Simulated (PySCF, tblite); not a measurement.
# carbon monosulfide (CS): isotopologues and vibrational averages

How do isotopes change the rotational constants and shieldings of carbon monosulfide (CS) (`[C-]#[S+]`)?

Computed with tblite 0.8.0 (tight binding) and PySCF 2.14.0 (DFT, with response routines of our own); each step states its level. Atoms count from 0 throughout.

**Experimental background.**

Carbon monosulfide is a diatomic molecule, described here in the gas phase. The values are compiled ones from reference works.

The equilibrium distance between carbon and sulfur is given as 1.53 Å [5], and a second compilation puts the bond length at 1.5349 Å [7], which rounds to the same figure. The rotational constant of the vibrational ground state, B₀, is 0.817085 cm⁻¹ [9]. Zero-point vibration makes B₀ smaller, by roughly 0.4 %, than the constant Bₑ that follows from a calculated equilibrium bond length.

The electric dipole moment is listed as 1.958 D [4] and as 1.98 D [5], a difference of about 0.02 D.

For the first ionisation energy, one compilation gives 11.33 ± 0.01 eV [1] and another 11.71 eV [2]. The higher figure is an old one and lies well above the usual value of about 11.3 eV, so the lower is to be preferred. Electron spectroscopy gives a vertical ionisation energy of 11.4 eV for the outermost valence shell [3]; this refers to ionisation at the geometry of the neutral molecule, and is to be compared with a calculation in which the ion is not allowed to relax. The electron affinity is small, at 0.21 eV [6] or 0.20 eV [2].

The energy needed to break the molecule into its atoms is listed as 173.6 ± 3.5 kcal/mol [7], an old value; more recent work places it slightly lower. The proton affinity, which measures the energy released when the gaseous molecule takes up a proton, is 791.5 kJ/mol [8].

Sources

[1] a printed reference work, on ionization potentials of gas-phase molecules
[2] a printed reference work, on absolute electronegativity and hardness of atoms and ligands
[3] a printed reference work, on molecular photoionization in astrophysics and aeronomy
[4] a printed reference work, on electric dipole moments of small molecules
[5] a printed reference work, on bond lengths and dipole moments of small molecules
[6] a printed reference work, on molecular dipole moments, polarizabilities and electron affinities
[7] a printed reference work, on bond lengths and energies of heteronuclear diatomics
[8] a printed reference work, on gas-phase proton affinities of small molecules
[9] a printed reference work, on infrared, rotational and Raman spectroscopy of small molecules

This is context; the session makes no direct comparison.

## 1. The starting structure

2 atoms, charge 0, multiplicity 1; geometry from: force field or distance geometry start.

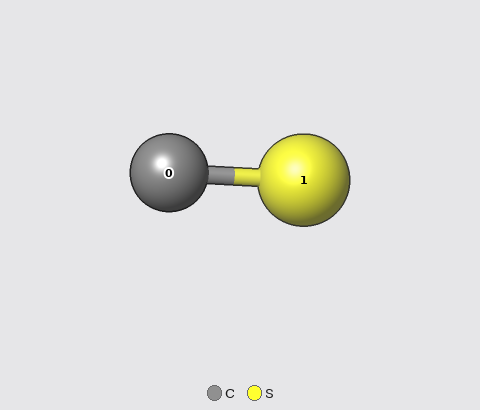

The starting geometry (carbon grey, sulfur yellow), atoms numbered.

## 2. GFN2-xTB relaxation, lowest of a short conformer search

What the job is given:

```
{"job": {"xc": "GFN2-xTB", "basis": "xTB", "kind": "relax"}, "charge": 0, "multiplicity": 1}
C      0.728100    -0.012200    -0.010600
S     -0.717100     0.017300    -0.046000
```

On the command line:

```bash
OMP_NUM_THREADS=1 python ens_run.py task.json out
```

One launch serves the whole session.

Standard output:

```text
step      E/eV     max force
  0    -143.14214    5.982
  1    -143.11875    4.353
  2    -143.33306    1.352
  3    -143.34703    0.559
  4    -143.34945    0.043
  5    -143.34946    0.001
```

Relaxing gained 0.207 eV and moved the atoms by 0.04 Å on average (rms).

## 3. Tight optimisation and Hessian

What the job is given:

```
{"job": {"xc": "PBE0", "basis": "pcSseg-2", "grid": 2, "temperatures": [100, 300], "kind": "geom"}, "charge": 0, "multiplicity": 1}
C      0.765757    -0.013005    -0.009640
S     -0.754730     0.018078    -0.046955
```

Standard output:

```text
step   0  E = -11865.6113438 eV  max force = 0.50207
step   1  E = -11865.6134823 eV  max force = 0.02711
step   2  E = -11865.6134887 eV  max force = 0.00063
step   3  E = -11865.6134887 eV  max force = 0.00063
step   4  E = -11865.6134887 eV  max force = 0.00001
harmonic wavenumbers (cm-1): 1333.1
```

It took 19 s on 1 thread of Intel Xeon Platinum 8488C, shared host; peak memory 0.38 GiB.

## 4. Displacements along the modes, parent

What the job is given:

```
{"job": {"xc": "PBE0", "basis": "pcSseg-2", "grid": 2, "temperatures": [100, 300], "kind": "vib", "mass_numbers": [12, 32]}, "charge": 0, "multiplicity": 1}
C      0.770058    -0.013093    -0.009534
S     -0.759031     0.018166    -0.047060
```

Standard output:

```text
mode    cm-1    km/mol   phi_rrr   E(+)/cm-1  E(-)/cm-1
  1   1333.14    95.17     389.0     254.46     226.46
```

Wall time 3.4 s (1 thread of Intel Xeon Platinum 8488C, shared host); peak memory 0.38 GiB.

## 5. Displacements along the modes, 13C at atom 0

What the job is given:

```
{"job": {"xc": "PBE0", "basis": "pcSseg-2", "grid": 2, "temperatures": [100, 300], "kind": "vib", "mass_numbers": [13, 32]}, "charge": 0, "multiplicity": 1}
C      0.770058    -0.013093    -0.009534
S     -0.759031     0.018166    -0.047060
```

Standard output:

```text
mode    cm-1    km/mol   phi_rrr   E(+)/cm-1  E(-)/cm-1
  1   1295.21    89.84    -372.5     220.20     247.01
```

It took 3.2 s on 1 thread of Intel Xeon Platinum 8488C, shared host; peak memory 0.38 GiB.

## 6. Displacements along the modes, 34S at atom 1

What the job is given:

```
{"job": {"xc": "PBE0", "basis": "pcSseg-2", "grid": 2, "temperatures": [100, 300], "kind": "vib", "mass_numbers": [12, 34]}, "charge": 0, "multiplicity": 1}
C      0.770058    -0.013093    -0.009534
S     -0.759031     0.018166    -0.047060
```

Standard output:

```text
mode    cm-1    km/mol   phi_rrr   E(+)/cm-1  E(-)/cm-1
  1   1322.41    93.65     384.3     252.35     224.69
```

It took 3.4 s on 1 thread of Intel Xeon Platinum 8488C, shared host; peak memory 0.38 GiB.

## 7. Displacements along the modes, 13C at atom 0, 34S at atom 1

What the job is given:

```
{"job": {"xc": "PBE0", "basis": "pcSseg-2", "grid": 2, "temperatures": [100, 300], "kind": "vib", "mass_numbers": [13, 34]}, "charge": 0, "multiplicity": 1}
C      0.770058    -0.013093    -0.009534
S     -0.759031     0.018166    -0.047060
```

Standard output:

```text
mode    cm-1    km/mol   phi_rrr   E(+)/cm-1  E(-)/cm-1
  1   1284.16    88.31     367.8     244.84     218.37
```

Wall time 3.3 s (1 thread of Intel Xeon Platinum 8488C, shared host); peak memory 0.38 GiB.

## 8. Vibrational averages by isotopologue

What the job is given:

```
{"job": {"xc": "PBE0", "basis": "pcSseg-2", "grid": 2, "temperatures": [100, 300], "kind": "iso"}, "charge": 0, "multiplicity": 1}
C      0.770058    -0.013093    -0.009534
S     -0.759031     0.018166    -0.047060
```

Standard output:

```text
parent
  Be/MHz None 24747.636 24747.636
  B0/MHz None 24666.543 24666.543
  ZPE/cm-1 666.6
  <sigma>(0 K)/ppm -289.544 -90.605
13C at atom 0
  Be/MHz None 23359.197 23359.197
  B0/MHz None 23284.835 23284.835
  ZPE/cm-1 647.6
  <sigma>(0 K)/ppm -289.472 -90.369
34S at atom 1
  Be/MHz None 24350.823 24350.823
  B0/MHz None 24271.673 24271.673
  ZPE/cm-1 661.2
  <sigma>(0 K)/ppm -289.523 -90.538
13C at atom 0, 34S at atom 1
  Be/MHz None 22962.384 22962.384
  B0/MHz None 22889.91 22889.91
  ZPE/cm-1 642.1
  <sigma>(0 K)/ppm -289.451 -90.300
```

Rotational constants (MHz) at equilibrium and in the ground state:

| isotopologue | Be | B0 | zero-point change (cm⁻¹) |
| --- | --- | --- | --- |
| parent | 24747.6 | 24666.5 | 0.0 |
| 13C at atom 0 | 23359.2 | 23284.8 | -19.0 |
| 34S at atom 1 | 24350.8 | 24271.7 | -5.4 |
| 13C at atom 0, 34S at atom 1 | 22962.4 | 22889.9 | -24.5 |

Shieldings of the first species (ppm): at equilibrium, the vibrational parts at 0 K, and the averages:

```csv
atom,equilibrium,anharmonic,harmonic,0 K,100 K,300 K
C0,-287.03,-1.94,-0.57,-289.54,-289.64,-289.84
S1,-82.32,-5.79,-2.49,-90.61,-90.90,-91.51
```

Isotope effects on the shieldings at 0 K (ppb; positive means more shielded):

| atom | 13C at atom 0 | 34S at atom 1 | 13C at atom 0, 34S at atom 1 |
| --- | --- | --- | --- |
| C0 | 72 | 20 | 92 |
| S1 | 236 | 67 | 305 |

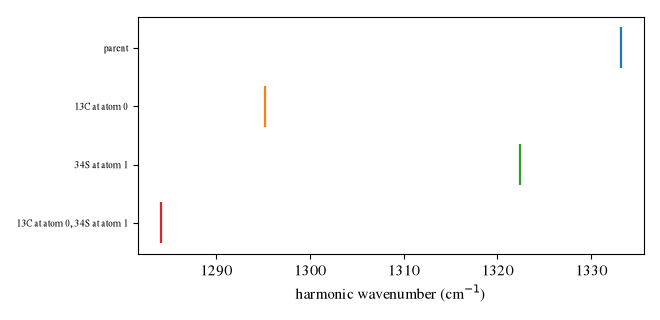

Harmonic wavenumbers of each isotopologue.

## 9. Results

| quantity | value |
| --- | --- |
| point group | C∞v |
| B0 of the first species | 24666.5 MHz |
| zero-point energy | 667 cm⁻¹ |
| zero-point change of σ(S1) | -8.28 ppm |

Zero-point motion changes the shielding of S1 most, by -8.28 ppm. The largest secondary isotope effect is 236 ppb on S1, 1 bond from the change (13C at atom 0).
